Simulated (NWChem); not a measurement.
**doublet SiH3Br+: levels of theory compared**

We compute a comparison of 4 runs (UB3LYP/def2-TZVP, UM06-2X/def2-TZVP, UPBE0/def2-TZVP, USVWN5/def2-TZVP) of doublet SiH3Br+. 

Program for the calculation: NWChem 7.3.0.

4 further runs of the same task are left out: 3 that didn't finish, 1 set aside as unsound or not needed. Runs told in other sessions of the task aren't counted.

**Experimental background.**

All values here refer to gaseous SiH₃Br and are taken from reference compilations.

Microwave spectroscopy gives the Si–Br bond length. One compilation lists 2.210 Å [4]; another lists 2.209 Å [3], an old value that is labelled as an equilibrium length but is probably an effective one. An effective length includes zero-point motion and would normally exceed the minimum-energy distance by a few thousandths of an ångström, more than the difference between the two entries.

Four of the molecule's six fundamentals, all from vibrational spectroscopy, are given here. The two Si–H stretches nearly coincide, with the symmetric ν₁ (a₁) at 2200 cm⁻¹ and the degenerate ν₄ (e) at 2196 cm⁻¹ [2]. The symmetric SiH₃ deformation ν₂ (a₁) lies at 930 cm⁻¹, and the Si–Br stretch ν₃ (a₁) at 430 cm⁻¹ [2]. These are observed transitions, not harmonic frequencies. Anharmonicity matters most for the Si–H stretches, whose harmonic wavenumbers lie higher by roughly 80 cm⁻¹, far more than the separation of ν₁ and ν₄.

Gas-phase measurement of the electric dipole moment gives a total of 1.33 ± 0.03 D [1].

Photoelectron spectroscopy of the gas gives a Si 2p binding energy of 108.0 eV [5], quoted as one energy for the 2p level as a whole.

Sources

[1] a printed reference work, on gas-phase electric dipole moments of inorganic molecules
[2] a printed reference work, on vibrational frequencies of small polyatomic molecules
[3] a printed reference work, on microwave rotational spectra and molecular bond lengths
[4] a printed reference work, on gas-phase molecular structures of inorganic molecules
[5] a printed reference work, on core-level binding energies from photoelectron spectroscopy

This is context; the session makes no direct comparison.

### 1 The molecule

SiH3Br+ has 5 atoms, charge +1, and is taken as a doublet. As SMILES of the parent species, `[SiH3]Br`. The coordinates come from a PBE0-D4/def2-TZVP relaxation. That shape belongs to the parent species and isn't relaxed for this state.

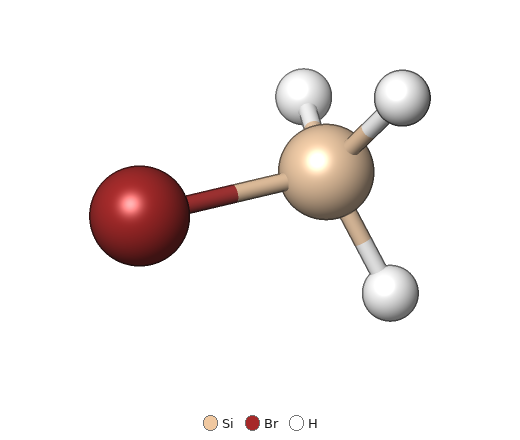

Viewed from a chosen angle; silicon light orange, bromine red, hydrogen white.

### 2 The energy at UB3LYP/def2-TZVP (run 1)

The input, run.py:

```python
from ase import Atoms
from ase.calculators.nwchem import NWChem

mol = Atoms(['Si', 'Br', 'H', 'H', 'H'], positions=[
    [-0.147420, 0.056100, -0.043220],
    [1.853020, -0.705130, 0.543250],
    [-1.064550, -0.105170, 1.107850],
    [-0.625550, -0.731350, -1.202270],
    [-0.015510, 1.485560, -0.405610],
])

calc = NWChem(
    label='brh3si',
    theory='dft',
    memory='2200 mb',
    basis='def2-TZVP',
    basispar='spherical bse',
    charge=1,
    dft={'xc': 'b3lyp', 'mult': '2', 'grid': 'fine', 'convergence': 'energy 1e-08', 'iterations': '100', 'mulliken': None, 'print': 'low'},
    task='energy',
)
mol.calc = calc

print(f"energy = {mol.get_potential_energy():.6f} eV")
```

Run with:

```
$ export ASE_NWCHEM_COMMAND="nwchem PREFIX.nwi > PREFIX.nwo"
$ python run.py
```

Log:

```text
energy = -77964.710031 eV
```

The calculator wrote brh3si.nwi:

```
title "brh3si"

permanent_dir brh3si

scratch_dir brh3si

start brh3si

geometry units angstrom nocenter noautosym noautoz
  Si -1.4742000000000000e-01 5.6099999999999997e-02 -4.3220000000000001e-02
  Br 1.8530199999999999e+00 -7.0513000000000003e-01 5.4325000000000001e-01
  H  -1.0645500000000001e+00 -1.0517000000000000e-01 1.1078500000000000e+00
  H  -6.2555000000000005e-01 -7.3134999999999994e-01 -1.2022699999999999e+00
  H  -1.5509999999999999e-02 1.4855600000000000e+00 -4.0561000000000003e-01
end

charge 1

memory 2200 mb

basis spherical bse noprint
   * library def2-TZVP
end

dft
  xc b3lyp
  mult 2
  grid fine
  convergence energy 1e-08
  iterations 100
  mulliken
  print low
end

task dft energy
```

brh3si.nwo:

```text
Northwest Computational Chemistry Package (NWChem) 7.3.0
             --------------------------------------------------------

           Job information
           ---------------

    nwchem branch   = 7.3.0
    use scalapack   = T
    input           = brh3si.nwi
    prefix          = brh3si.
    data base       = brh3si/brh3si.db
    status          = startup
    nproc           =        1

           Memory information
           ------------------

[... 5 lines left out ...]
    hardfail = no
[... 38 lines left out ...]
            Nuclear Dipole moment (a.u.)
[... 94 lines left out ...]
         Total DFT energy =    -2865.150270580019
[... 1 line left out ...]
           Coulomb energy =     1368.427306546708
[... 1 line left out ...]
 Nuclear repulsion energy =      150.830245060533
[... 45 lines left out ...]
    Atom       Charge   Shell Charges
 -----------   ------   -------------------------------------------------------
    1 Si  14     0.09  -0.00 -0.00 -0.00 -0.01 -0.00  0.00 -0.00  0.01  0.01 -0.01  0.02  0.07  0.02
    2 Br  35     0.73  -0.00  0.00 -0.00  0.00  0.00  0.00  0.00  0.04  0.20  0.37  0.13 -0.00  0.00  0.00 -0.00 -0.00
    3 H    1    -0.00  -0.00 -0.00 -0.00  0.00
    4 H    1     0.09   0.04  0.05  0.01 -0.00
    5 H    1     0.08   0.03  0.04  0.01 -0.00

     --------------------------
     Expectation value of S2:
     --------------------------
      <S2> =      0.7550 (Exact =     0.7500)

 Task  times  cpu:      148.3s     wall:      148.3s
 Total times  cpu:      148.3s     wall:      148.3s
```

Wall time 2.5 min (1 thread of Intel Xeon 6975P-C (Granite Rapids), shared host); peak memory 0.13 GiB.

### 3 The energy at UM06-2X/def2-TZVP (run 2)

The input, sp.nw:

```
start sp
title "BrH3Si"
memory total 2200 mb
charge 1

geometry noautosym nocenter noautoz
   Si      -0.147420       0.056100      -0.043220
   Br       1.853020      -0.705130       0.543250
   H       -1.064550      -0.105170       1.107850
   H       -0.625550      -0.731350      -1.202270
   H       -0.015510       1.485560      -0.405610
end

basis spherical bse
   * library def2-TZVP
end

dft
   xc m06-2x
   mult 2
   grid fine
   convergence energy 1e-08
   maxiter 100
   mulliken
   print low
end

task dft energy
```

Run with:

```
$ nwchem sp.nw > sp.out
```

Log:

```text
[...]
 d= 0,ls=0.0,diis     1  -2864.6066317495 -3.02D+03  1.08D-02  2.74D+00     4.8
[...]
 d= 0,ls=0.5,diis    24  -2865.1034104914 -9.40D-09  4.87D-08  1.88D-09   103.9
[...]
         Total DFT energy =    -2865.103410495864
      One electron energy =    -4271.445474806926
           Coulomb energy =     1368.639668893233
    Exchange-Corr. energy =     -113.127849642705
 Nuclear repulsion energy =      150.830245060533
[...]
      Total Density - Mulliken Population Analysis
     ---------------------------------------------
    Atom       Charge   Shell Charges
 -----------   ------   -------------------------------------------------------
    1 Si  14    13.75   2.00  0.57  1.40  0.95  0.38  4.13  1.69  0.58  1.49  0.27  0.11  0.14  0.02
    2 Br  35    34.57   2.00  2.01  1.14  0.80  1.09  0.95  6.00  5.93  1.24  2.64  0.74  9.00  0.99  0.02  0.04  0.00
    3 H    1     0.88   0.23  0.50  0.13  0.01
    4 H    1     0.90   0.24  0.51  0.14  0.01
    5 H    1     0.90   0.24  0.51  0.14  0.01
[...]
      <S2> =      0.7562 (Exact =     0.7500)
[...]
```

It took 1.8 min on 1 thread of Intel Xeon 6975P-C (Granite Rapids), shared host; peak memory 0.13 GiB.

### 4 The energy at UPBE0/def2-TZVP (run 3)

The input, mymol.xyz:

```xyz
5
BrH3Si
Si    -0.147420     0.056100    -0.043220
Br     1.853020    -0.705130     0.543250
H     -1.064550    -0.105170     1.107850
H     -0.625550    -0.731350    -1.202270
H     -0.015510     1.485560    -0.405610
```

The input, run.py:

```python
from ase.io import read
from ase.calculators.nwchem import NWChem

system = read('mymol.xyz')

calc = NWChem(
    label='mymol',
    theory='dft',
    memory='2200 mb',
    basis='def2-TZVP',
    basispar='spherical bse',
    charge=1,
    dft={'xc': 'pbe0', 'mult': '2', 'grid': 'fine', 'convergence': 'energy 1e-08', 'iterations': '100', 'mulliken': None},
    task='energy',
)
system.calc = calc

print(f"energy = {system.get_potential_energy():.6f} eV")
```

Run with:

```
$ export ASE_NWCHEM_COMMAND="nwchem PREFIX.nwi > PREFIX.nwo"
$ python run.py
```

Log:

```text
energy = -77951.716364 eV
```

The calculator wrote mymol.nwi:

```
title "mymol"

permanent_dir mymol

scratch_dir mymol

start mymol

geometry units angstrom nocenter noautosym noautoz
  Si -1.4742000000000000e-01 5.6099999999999997e-02 -4.3220000000000001e-02
  Br 1.8530199999999999e+00 -7.0513000000000003e-01 5.4325000000000001e-01
  H  -1.0645500000000001e+00 -1.0517000000000000e-01 1.1078500000000000e+00
  H  -6.2555000000000005e-01 -7.3134999999999994e-01 -1.2022699999999999e+00
  H  -1.5509999999999999e-02 1.4855600000000000e+00 -4.0561000000000003e-01
end

charge 1

memory 2200 mb

basis spherical bse noprint
   * library def2-TZVP
end

dft
  xc pbe0
  mult 2
  grid fine
  convergence energy 1e-08
  iterations 100
  mulliken
end

task dft energy
```

mymol.nwo:

```text
Northwest Computational Chemistry Package (NWChem) 7.3.0
             --------------------------------------------------------

           Job information
           ---------------

    nwchem branch   = 7.3.0
    use scalapack   = T
    input           = mymol.nwi
    prefix          = mymol.
    data base       = mymol/mymol.db
    status          = startup
    nproc           =        1

           Memory information
           ------------------

[... 5 lines left out ...]
    hardfail = no
[... 38 lines left out ...]
            Nuclear Dipole moment (a.u.)
[... 77 lines left out ...]
          Convergence on density requested:  1.00D-05
[... 26 lines left out ...]
          Convergence aids based upon iterative change in
[... 31 lines left out ...]
 2-e energy   =    1222.277935
[... 54 lines left out ...]
           Coulomb energy =     1368.569547483317
[... 759 lines left out ...]
                     DFT Final Beta Molecular Orbital Analysis
[... 858 lines left out ...]
     Multipole analysis of the density
     ---------------------------------

     L   x y z        total         alpha         beta         nuclear
     -   - - -        -----         -----         ----         -------
     0   0 0 0      1.000000    -26.000000    -25.000000     52.000000

     1   1 0 0      1.330837    -58.219560    -55.885802    115.436199
[... 8 lines of this table left out ...]
     2   0 0 2    -19.637289    -35.279611    -31.469571     47.111893

 Task  times  cpu:      132.5s     wall:      132.5s
 Total times  cpu:      132.5s     wall:      132.5s
```

Run time: 2.2 min. Hardware: 1 thread of Intel Xeon 6975P-C (Granite Rapids), shared host; peak memory 0.13 GiB.

### 5 A single-point energy at USVWN5/def2-TZVP (run 4)

The input, run.py:

```python
from ase import Atoms
from ase.calculators.nwchem import NWChem

atoms = Atoms(['Si', 'Br', 'H', 'H', 'H'], positions=[
    [-0.147420, 0.056100, -0.043220],
    [1.853020, -0.705130, 0.543250],
    [-1.064550, -0.105170, 1.107850],
    [-0.625550, -0.731350, -1.202270],
    [-0.015510, 1.485560, -0.405610],
])

calc = NWChem(
    label='brh3si',
    theory='dft',
    memory='2200 mb',
    basis='def2-TZVP',
    basispar='spherical bse',
    charge=1,
    dft={'xc': 'slater vwn_5', 'mult': '2', 'grid': 'fine', 'convergence': 'energy 1e-08', 'iterations': '100', 'mulliken': None},
    task='energy',
)
atoms.calc = calc

e = atoms.get_potential_energy()
print(f"E = {e:.6f} eV")
```

Run with:

```
$ export ASE_NWCHEM_COMMAND="nwchem PREFIX.nwi > PREFIX.nwo"
$ python run.py
```

Log:

```text
E = -77834.449949 eV
```

The calculator wrote brh3si.nwi:

```
title "brh3si"

permanent_dir brh3si

scratch_dir brh3si

start brh3si

geometry units angstrom nocenter noautosym noautoz
  Si -1.4742000000000000e-01 5.6099999999999997e-02 -4.3220000000000001e-02
  Br 1.8530199999999999e+00 -7.0513000000000003e-01 5.4325000000000001e-01
  H  -1.0645500000000001e+00 -1.0517000000000000e-01 1.1078500000000000e+00
  H  -6.2555000000000005e-01 -7.3134999999999994e-01 -1.2022699999999999e+00
  H  -1.5509999999999999e-02 1.4855600000000000e+00 -4.0561000000000003e-01
end

charge 1

memory 2200 mb

basis spherical bse noprint
   * library def2-TZVP
end

dft
  xc slater vwn_5
  mult 2
  grid fine
  convergence energy 1e-08
  iterations 100
  mulliken
end

task dft energy
```

brh3si.nwo:

```text
Northwest Computational Chemistry Package (NWChem) 7.3.0
             --------------------------------------------------------

           Job information
           ---------------

    nwchem branch   = 7.3.0
    use scalapack   = T
    input           = brh3si.nwi
    prefix          = brh3si.
    data base       = brh3si/brh3si.db
    status          = startup
    nproc           =        1

           Memory information
           ------------------

[... 5 lines left out ...]
    hardfail = no
[... 38 lines left out ...]
            Nuclear Dipole moment (a.u.)
[... 77 lines left out ...]
          Convergence on density requested:  1.00D-05
[... 23 lines left out ...]
          Convergence aids based upon iterative change in
[... 31 lines left out ...]
 2-e energy   =    1222.277935
[... 54 lines left out ...]
           Coulomb energy =     1368.173668617306
[... 760 lines left out ...]
                     DFT Final Beta Molecular Orbital Analysis
[... 861 lines left out ...]
     Multipole analysis of the density
     ---------------------------------

     L   x y z        total         alpha         beta         nuclear
     -   - - -        -----         -----         ----         -------
     0   0 0 0      1.000000    -26.000000    -25.000000     52.000000

     1   1 0 0      1.128272    -58.174671    -56.133256    115.436199
[... 8 lines of this table left out ...]
     2   0 0 2    -20.654927    -35.095568    -32.671252     47.111893

 Task  times  cpu:      163.2s     wall:      163.2s
 Total times  cpu:      163.2s     wall:      163.2s
```

It took 2.7 min on 1 thread of Intel Xeon 6975P-C (Granite Rapids), shared host; peak memory 0.13 GiB.

### 6 The series

| run | level | energy (Eh) | ⟨S²⟩ | wall time |
| --- | --- | --- | --- | --- |
| 1 | UB3LYP/def2-TZVP | -2865.150271 | 0.755 | 2.5 min |
| 2 | UM06-2X/def2-TZVP | -2865.103410 | 0.756 | 1.8 min |
| 3 | UPBE0/def2-TZVP | -2864.672762 | 0.756 | 2.2 min |
| 4 | USVWN5/def2-TZVP | -2860.363301 | 0.752 | 2.7 min |

### 7 Results

| quantity | value |
| --- | --- |
| run 4: total energy | -2860.36330 Eh |
| run 4: HOMO energy (highest over α and β) | -13.89 eV |
| run 4: ⟨S²⟩ | 0.752 |

In words: Totals of different functionals can't be ranked against each other. All runs together took 9.3 min, the longest 2.7 min.
